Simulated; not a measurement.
**SiCl2 (SMILES Cl[Si]Cl) at 3 levels**

We compute a comparison of 3 runs (HF/def2-SVP, B3LYP/6-31G*, B2PLYP/6-311G**) of SiCl2. 

The calculation is run with an electronic-structure code.

6 further runs of the same task are left out: 1 for a known fault of the program, 2 that didn't finish, 3 set aside as unsound or not needed.

**What is known from experiment.**

Dichlorosilylene is a bent triatomic molecule with a singlet ground state, ¹A₁. The properties below are for the gas and are quoted from reference works.

Spectroscopy gives a ground-state Si–Cl bond length r₀ of 2.068 Å and a Cl–Si–Cl angle of 101.5° [4]. The r₀ length includes zero-point motion and should exceed the equilibrium length of a static calculation by a few thousandths of an ångström. The symmetric stretch ν₁ lies at 521.6 cm⁻¹ and the bend ν₂ at 200.6 cm⁻¹ [4].

The origin T₀₀ of the transition from the ground state to the excited ¹B₁ state is at 30013.5 cm⁻¹ [4], about 3.7 eV. In the excited state the bond shortens to 2.032 Å and the angle opens to 123.4° [4]. Because the angle changes by 21.9°, a vertical excitation energy calculated at the ground-state geometry lies above T₀₀; the closer counterpart is the energy difference between the two relaxed states, corrected for their zero-point energies. Laser-induced fluorescence detects the molecule in silicon chloride or chlorine plasmas with excitation at 320 nm [5]. That photon energy is about 0.15 eV above the origin, so the wavelength does not mark the origin itself.

For the standard enthalpy of formation of the gas, one compilation lists −171 ± 3 kJ/mol from mass spectrometry, −167 kJ/mol from tensimetric work and −163 ± 2 kJ/mol from flow, static and equilibrium measurements [1]. Other compiled values are −169 ± 3 kJ/mol at 298 K [3] and −165.64 kJ/mol [2]. These values span 8 kJ/mol, and the stated error ranges of the two extremes do not overlap. They can expose a gross error in a calculated enthalpy but are not a fine test.

Sources

[1] a printed reference work, on structures and heats of formation of silylenes
[2] a printed reference work, on thermochemical and exergy tables of inorganic chemicals
[3] a printed reference work, on enthalpies of formation of free radicals
[4] a printed reference work, on spectroscopy of triatomic heavy carbene analogs
[5] a printed reference work, on laser-induced fluorescence detection of plasma species

The runs below aren't set against these values.

## (1) The structure to begin with

SiCl2 has 3 atoms, charge 0, and is taken as a singlet. SMILES: `Cl[Si]Cl`. The coordinates come from a PBE0-D4/def2-TZVP relaxation.

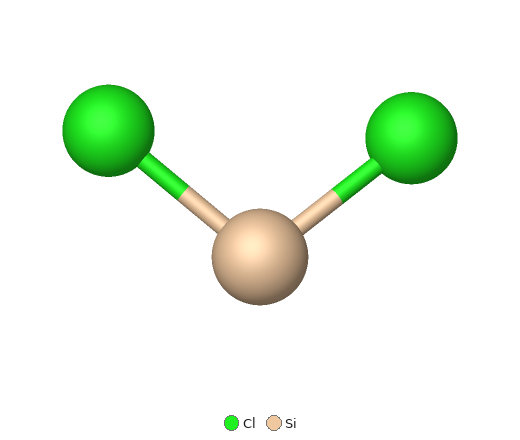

Viewed from a chosen angle; chlorine green, silicon light orange.

## (2) Energy and gradient at HF/def2-SVP (run 1)

run.yaml

```yaml
crystal:
  periodic: [false, false, false]
  atoms:
    - {symbol: Cl, position_ang: [0.293800, 1.603800, 0.338000]}
    - {symbol: Si, position_ang: [-0.770100, -0.010400, -0.422000]}
    - {symbol: Cl, position_ang: [0.476300, -1.593400, 0.084000]}
basis:
  gaussian: {orbitals: def2-SVP}
hamiltonian: {xc: hf}
output: {forces: true, orbitals: {seedname: orbitals}}
accuracy: high
```

On the command line:

```bash
$ dft run run.yaml --threads 1 --pin off --max-ram 2610MiB --events-out events.jsonl --progress --plain --runs-dir runs
```

The log of the run:

```text
Warning: RAYON_NUM_THREADS=1 ignored (pool sized by the plan → 1); use --threads N
Functional definition: HF
  name "HF"
  exchange = exact_x
  correlation = 0
944 factors; integrals over basis functions are off by at most 3.6e-9 eV
mean field evaluation 1: about -32859.6189 eV, gradient 1.6e1 eV
mean field evaluation 2: about -32859.8121 eV, gradient 1.7e1 eV
mean field evaluation 4: about -32860.8016 eV, gradient 1.2e0 eV
mean field evaluation 8: about -32860.8317 eV, gradient 3.6e-5 eV
mean field evaluation 16: about -32860.8317 eV, gradient 1.6e-8 eV
mean field -32860.83168209 eV, -1207.6132904451 hartree, gradient 1.7e-8 eV, S^2 0.000000; 0 other end points of the search recorded, 0 dependent functions left out
the calculation of the forces begins
reference -32860.83168209 eV, -1207.6132904451 hartree; 24, 24 occupied and 30, 30 virtual orbitals, 944 factors
Total energy: -32860.83168209 eV, -1207.6132904451 hartree
Atom 0 at     0.293800     1.603800     0.338000 Å, force     0.099056     0.169187     0.072851 eV/Å
Atom 1 at    -0.770100    -0.010400    -0.422000 Å, force    -0.216539    -0.003849    -0.118762 eV/Å
Atom 2 at     0.476300    -1.593400     0.084000 Å, force     0.117483    -0.165338     0.045910 eV/Å
Dipole moment:    -0.216557    -0.002836    -0.118659 e Å
```

Run time: 1.5 s. Hardware: 1 thread of Arm Neoverse N1, shared host; peak memory 0.11 GiB.

## (3) Energy and forces at B3LYP/6-31G(d) (spherical functions) (run 2)

run.yaml, as its differences from that of step 2:

```diff
@@ -7,4 +7,6 @@
 basis:
-  gaussian: {orbitals: def2-SVP}
-hamiltonian: {xc: hf}
+  gaussian:
+    orbitals: 6-31G_st_-spherical.json
+hamiltonian:
+  xc: {name: B3LYP}
 output: {forces: true, orbitals: {seedname: orbitals}}
```

The basis set 6-31G* is read from a file made from the Basis Set Exchange's data (not shown).

On the command line:

```bash
$ dft run run.yaml --threads 1 --pin off --max-ram 2610MiB --events-out events.jsonl --progress --plain --runs-dir runs
```

The log of the run (excerpt; [...] marks lines left out):

```text
Warning: RAYON_NUM_THREADS=1 ignored (pool sized by the plan → 1); use --threads N
Functional definition: B3LYP
  name "B3LYP"
[...]
1028 factors; integrals over basis functions are off by at most 3.6e-9 eV
[...]
mean field -32924.18067038 eV, -1209.9413228252 hartree, gradient 5.4e-8 eV, S^2 0.000000; 0 other end points of the search recorded, 0 dependent functions left out
[...]
reference -32924.18070081 eV, -1209.9413239436 hartree; 24, 24 occupied and 30, 30 virtual orbitals, 1028 factors
Total energy: -32924.18070081 eV, -1209.9413239436 hartree
Atom 0 at     0.293800     1.603800     0.338000 Å, force     0.221664     0.460872     0.172127 eV/Å
Atom 1 at    -0.770100    -0.010400    -0.422000 Å, force    -0.494885    -0.007551    -0.271283 eV/Å
Atom 2 at     0.476300    -1.593400     0.084000 Å, force     0.273221    -0.453321     0.099157 eV/Å
Dipole moment:    -0.217844    -0.002859    -0.119365 e Å
```

It took 7.5 s on 1 thread of Arm Neoverse N1, shared host; peak memory 0.14 GiB.

## (4) Energy and gradient at B2PLYP/6-311G(d,p) (run 3)

molecule.yaml

```yaml
crystal:
  periodic: [false, false, false]
  atoms:
    - {symbol: Cl, position_ang: [0.293800, 1.603800, 0.338000]}
    - {symbol: Si, position_ang: [-0.770100, -0.010400, -0.422000]}
    - {symbol: Cl, position_ang: [0.476300, -1.593400, 0.084000]}
basis:
  gaussian: {orbitals: 6-311G_st__st_-spherical.json}
hamiltonian: {xc: {name: B2PLYP}}
correlation: {frozen_orbitals: {Cl: 5, Si: 5}}
accuracy: high
output: {forces: true, orbitals: {seedname: orbitals}}
```

The basis set 6-311G** is read from a file made from the Basis Set Exchange's data (not shown).

On the command line:

```bash
$ dft run molecule.yaml --threads 1 --pin off --max-ram 2610MiB --events-out events.jsonl --progress --plain --runs-dir runs
```

The log of the run (excerpt; [...] marks lines left out):

```text
Warning: RAYON_NUM_THREADS=1 ignored (pool sized by the plan → 1); use --threads N
Functional definition: B2PLYP
  name "B2PLYP"
[...]
1235 factors; integrals over basis functions are off by at most 1.4e-8 eV
[...]
mean field -32910.57343242 eV, -1209.4412660535 hartree, gradient 2.8e-8 eV, S^2 0.000000; 0 other end points of the search recorded, 0 dependent functions left out
15 core orbitals not correlated: weight in the atoms' cores, before any rotation towards them, 1.000 or more for the frozen orbitals, at most 0.000 for the correlated occupied ones
reference -32910.57345242 eV, -1209.4412667887 hartree; 9, 9 occupied and 54, 54 virtual orbitals, 1235 factors
second order -11.63997001 eV of doubles, -0.00000000 eV of singles
[...]
Total energy: -32913.71624433 eV, -1209.5567622608 hartree
Atom 0 at     0.293800     1.603800     0.338000 Å, force     0.112822     0.254033     0.089762 eV/Å
Atom 1 at    -0.770100    -0.010400    -0.422000 Å, force    -0.253829    -0.004223    -0.139182 eV/Å
Atom 2 at     0.476300    -1.593400     0.084000 Å, force     0.141007    -0.249810     0.049420 eV/Å
Dipole moment:    -0.264398    -0.003483    -0.144875 e Å
```

Run time: 22 s. Hardware: 1 thread of Arm Neoverse N1, shared host; peak memory 0.21 GiB.

## (5) All runs side by side

| run | level | frozen core orbitals | energy (Eh) | dipole moment (D) | HOMO energy (eV) | LUMO energy (eV) | wall time |
| --- | --- | --- | --- | --- | --- | --- | --- |
| 1 | HF/def2-SVP | – | -1207.613290 | 1.19 | -10.12 | 0.40 | 1.5 s |
| 2 | B3LYP/6-31G* (spherical functions) | – | -1209.941324 | 1.19 | -7.62 | -3.13 | 7.5 s |
| 3 | B2PLYP/6-311G** | 15 | -1209.556762 | 1.45 | -8.86 | -1.95 | 22 s |

## (6) Summary of results

```
                                  quantity           value
                       run 3: total energy  -1209.55676 Eh
           run 3: dipole moment (SCF part)          1.45 D
  run 3: HOMO energy (SCF part's orbitals)        -8.86 eV
  run 3: LUMO energy (SCF part's orbitals)        -1.95 eV
run 3: HOMO–LUMO gap (SCF part's orbitals)         6.91 eV
           run 3: largest force on an atom      0.292 eV/Å
```

**Reading.** The dipole moment (its size) runs from 1.19 D (HF/def2-SVP) to 1.45 D (B2PLYP/6-311G**). The two ends differ in method and basis. A double hybrid's value is that of its SCF part. The HOMO–LUMO gap runs from 4.49 eV (B3LYP/6-31G*) to 10.52 eV (HF/def2-SVP). Totals of different functionals can't be ranked against each other. All runs together took 31 s, the longest 22 s.
